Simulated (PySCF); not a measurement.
# GeH4 (germane) at B2PLYP/def2-TZVP

Aim: the vertical ionisation energy of GeH4 (germane) at B2PLYP/def2-TZVP, from 2 runs. 

Program for the calculation: PySCF 2.14.0.

3 further runs of the same task are left out: 3 set aside as unsound or not needed. Runs told in other sessions of the task aren't counted.

**Experimental background.**

All the values below are taken from reference works and serve as general checks on a calculation rather than fine tests.

The Ge-H bond length of the tetrahedral molecule is given as 1.5251 Å, from infrared and Raman spectroscopy [2], and as 1.527 Å [1]. The two differ by about 0.002 Å, so either can serve as the reference for a computed geometry.

The fundamentals from vibrational spectroscopy are ν1 (a1) at 2106 cm⁻¹, ν2 (e) at 930.9 cm⁻¹, ν3 (t2) at 2113.6 cm⁻¹ and ν4 (t2) at 819.3 cm⁻¹ [3]. The antisymmetric stretch is also listed at 2114 cm⁻¹ [1]. In these older values the two stretches lie about 8 cm⁻¹ apart; later high-resolution work puts them closer still, within roughly 1 cm⁻¹, so their order is a poor test of a harmonic calculation. Against a static calculation, zero-point motion lengthens the bond by roughly 0.01 Å, and anharmonicity lowers the stretching fundamentals by roughly 80 cm⁻¹ from their harmonic values.

Soft X-ray absorption shows Ge 3p excitation lines at 124.7 and 129.7 eV [4]. These compare with energies of core-excited states, not with ground-state orbital energies.

The ⁷³Ge NMR shift is −283.7 ppm relative to Me4Ge [5], probably measured in the liquid or in solution rather than in the gas, so it is only a rough guide for the free molecule; a computed counterpart needs the shielding of both molecules at the same level of theory.

Two energies call for caution. The proton affinity, for formation of GeH5⁺, is 166.2 kcal/mol from work of 1980 [6]; it is tied to the scale of its time, and the later scale is higher. The first ionisation potential is listed as 11.33 eV [6], an old onset value well above the adiabatic threshold of about 10.5 eV from later photoionisation work, and it is not a sound reference for an adiabatic calculation.

Sources

[1] a printed reference work, on XH stretching frequencies of simple hydrides
[2] a printed reference work, on gas-phase molecular structures, bond lengths and angles
[3] a printed reference work, on vibrational frequencies of small polyatomic molecules
[4] a printed reference work, on synchrotron absorption and photoionization spectroscopy of molecules
[5] a printed reference work, on NMR chemical shifts of germanium, tin and lead
[6] a printed reference work, on gas-phase ion energetics and ionization potentials

The runs below aren't set against these values.

## 1. The system as given

The species is GeH4 (5 atoms), meant as a singlet with charge 0. As SMILES, `[GeH4]`. The coordinates come from a PBE0-D4/def2-TZVP relaxation.

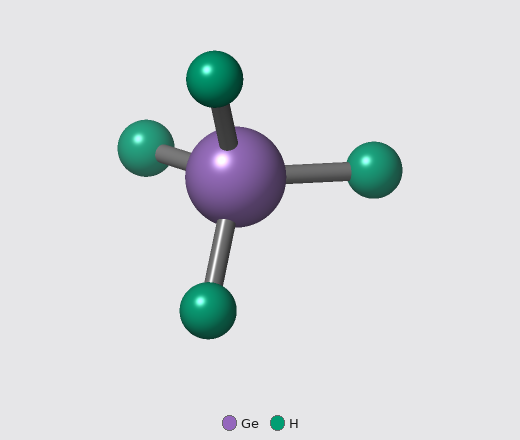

Viewed from a chosen angle; germanium purple, hydrogen teal.

## 2. The energy at B2PLYP/def2-TZVP

Contents of input.py:

```python
# [GeH4]
from pyscf import gto, dft, mp

molecule = gto.M(
    atom='''
Ge     0.000100     0.000100     0.000000
H      1.148100    -0.756300     0.680600
H     -1.238800    -0.030000     0.904200
H     -0.329200    -0.669100    -1.340600
H      0.419800     1.455400    -0.244100
''',
    spin=0,
    basis='def2-tzvp',
    max_memory=1860,
    verbose=3,
)

calc0 = dft.RKS(molecule, xc='0.53*HF + 0.47*B88, 0.73*LYP')
calc0.grids.level = 5
calc0.conv_tol = 1e-10
calc0.kernel()
if not calc0.converged:
    calc0 = calc0.newton().run(calc0.mo_coeff, calc0.mo_occ)

pt = mp.MP2(calc0, frozen=9).run()
e_tot = calc0.e_tot + 0.27 * pt.e_corr
print('PT2 part  %.8f' % (0.27 * pt.e_corr))
print(f'total energy: {e_tot:.8f} hartree')
```

Started as:

```
$ OMP_NUM_THREADS=1 python input.py
```

Log:

```text
converged SCF energy = -2078.91954460117
E(RMP2) = -2079.24398348162  E_corr = -0.324438880447851
E(SCS-RMP2) = -2079.23740358341  E_corr = -0.31785898223927
PT2 part  -0.08759850
total energy: -2079.00714310 hartree
```

Wall time 9.3 s (1 thread of Arm Neoverse V1, shared host); peak memory 0.35 GiB.

## 3. The doublet cation

Contents of input.py:

```python
from pyscf import gto, dft, mp

molecule = gto.M(
    atom='''
Ge   0.000100   0.000100   0.000000
H    1.148100  -0.756300   0.680600
H   -1.238800  -0.030000   0.904200
H   -0.329200  -0.669100  -1.340600
H    0.419800   1.455400  -0.244100
''',
    max_memory=1860,
    verbose=3,
    basis='def2-tzvp',
    spin=1,
    charge=1,
)

ks = dft.UKS(molecule, xc='0.53*HF + 0.47*B88, 0.73*LYP')
ks.conv_tol = 1e-10
ks.grids.level = 5
ks.kernel()
if not ks.converged:
    ks = ks.newton().run(ks.mo_coeff, ks.mo_occ)

pt = mp.MP2(ks, frozen=9).run()
etot = ks.e_tot + 0.27 * pt.e_corr
print('PT2 part  %.8f' % (0.27 * pt.e_corr))
print(f'total energy: {etot:.8f} hartree')
```

Started as:

```
$ OMP_NUM_THREADS=1 python input.py
```

Log:

```text
converged SCF energy = -2078.47398717422  <S^2> = 0.7671477  2S+1 = 2.0170748
E(UMP2) = -2078.77195343162  E_corr = -0.297966257402205
E(SCS-UMP2) = -2078.76402298468  E_corr = -0.290035810464413
PT2 part  -0.08045089
total energy: -2078.55443806 hartree
```

It took 43 s on 1 thread of Arm Neoverse V1, shared host; peak memory 0.36 GiB.

## 4. Summary of results

Level: B2PLYP/def2-TZVP, 9 core orbitals frozen.

| quantity | value |
| --- | --- |
| singlet GeH4: total energy | -2079.00714 Eh |
| singlet GeH4: dipole moment (SCF part) | 0.00 D |
| singlet GeH4: HOMO energy (SCF part's orbitals) | -10.86 eV |
| singlet GeH4: LUMO energy (SCF part's orbitals) | 2.11 eV |
| singlet GeH4: HOMO–LUMO gap (SCF part's orbitals) | 12.97 eV |
| doublet cation: total energy | -2078.55444 Eh |
| doublet cation: HOMO energy (SCF part's orbitals) (highest over α and β) | -17.51 eV |
| doublet cation: LUMO energy (SCF part's orbitals) (lowest over α and β) | -13.40 eV |
| doublet cation: ⟨S²⟩ | 0.767 |
| vertical ionisation energy (to the doublet cation) | 12.319 eV |

Removing an electron at fixed nuclei costs 12.32 eV (1189 kJ/mol). The negative HOMO energy of the first species, 10.86 eV, lies 1.46 eV below that difference. Mulliken charges (doublet cation) run from +0.15 on H2 to +0.32 on H3; they depend strongly on the basis.
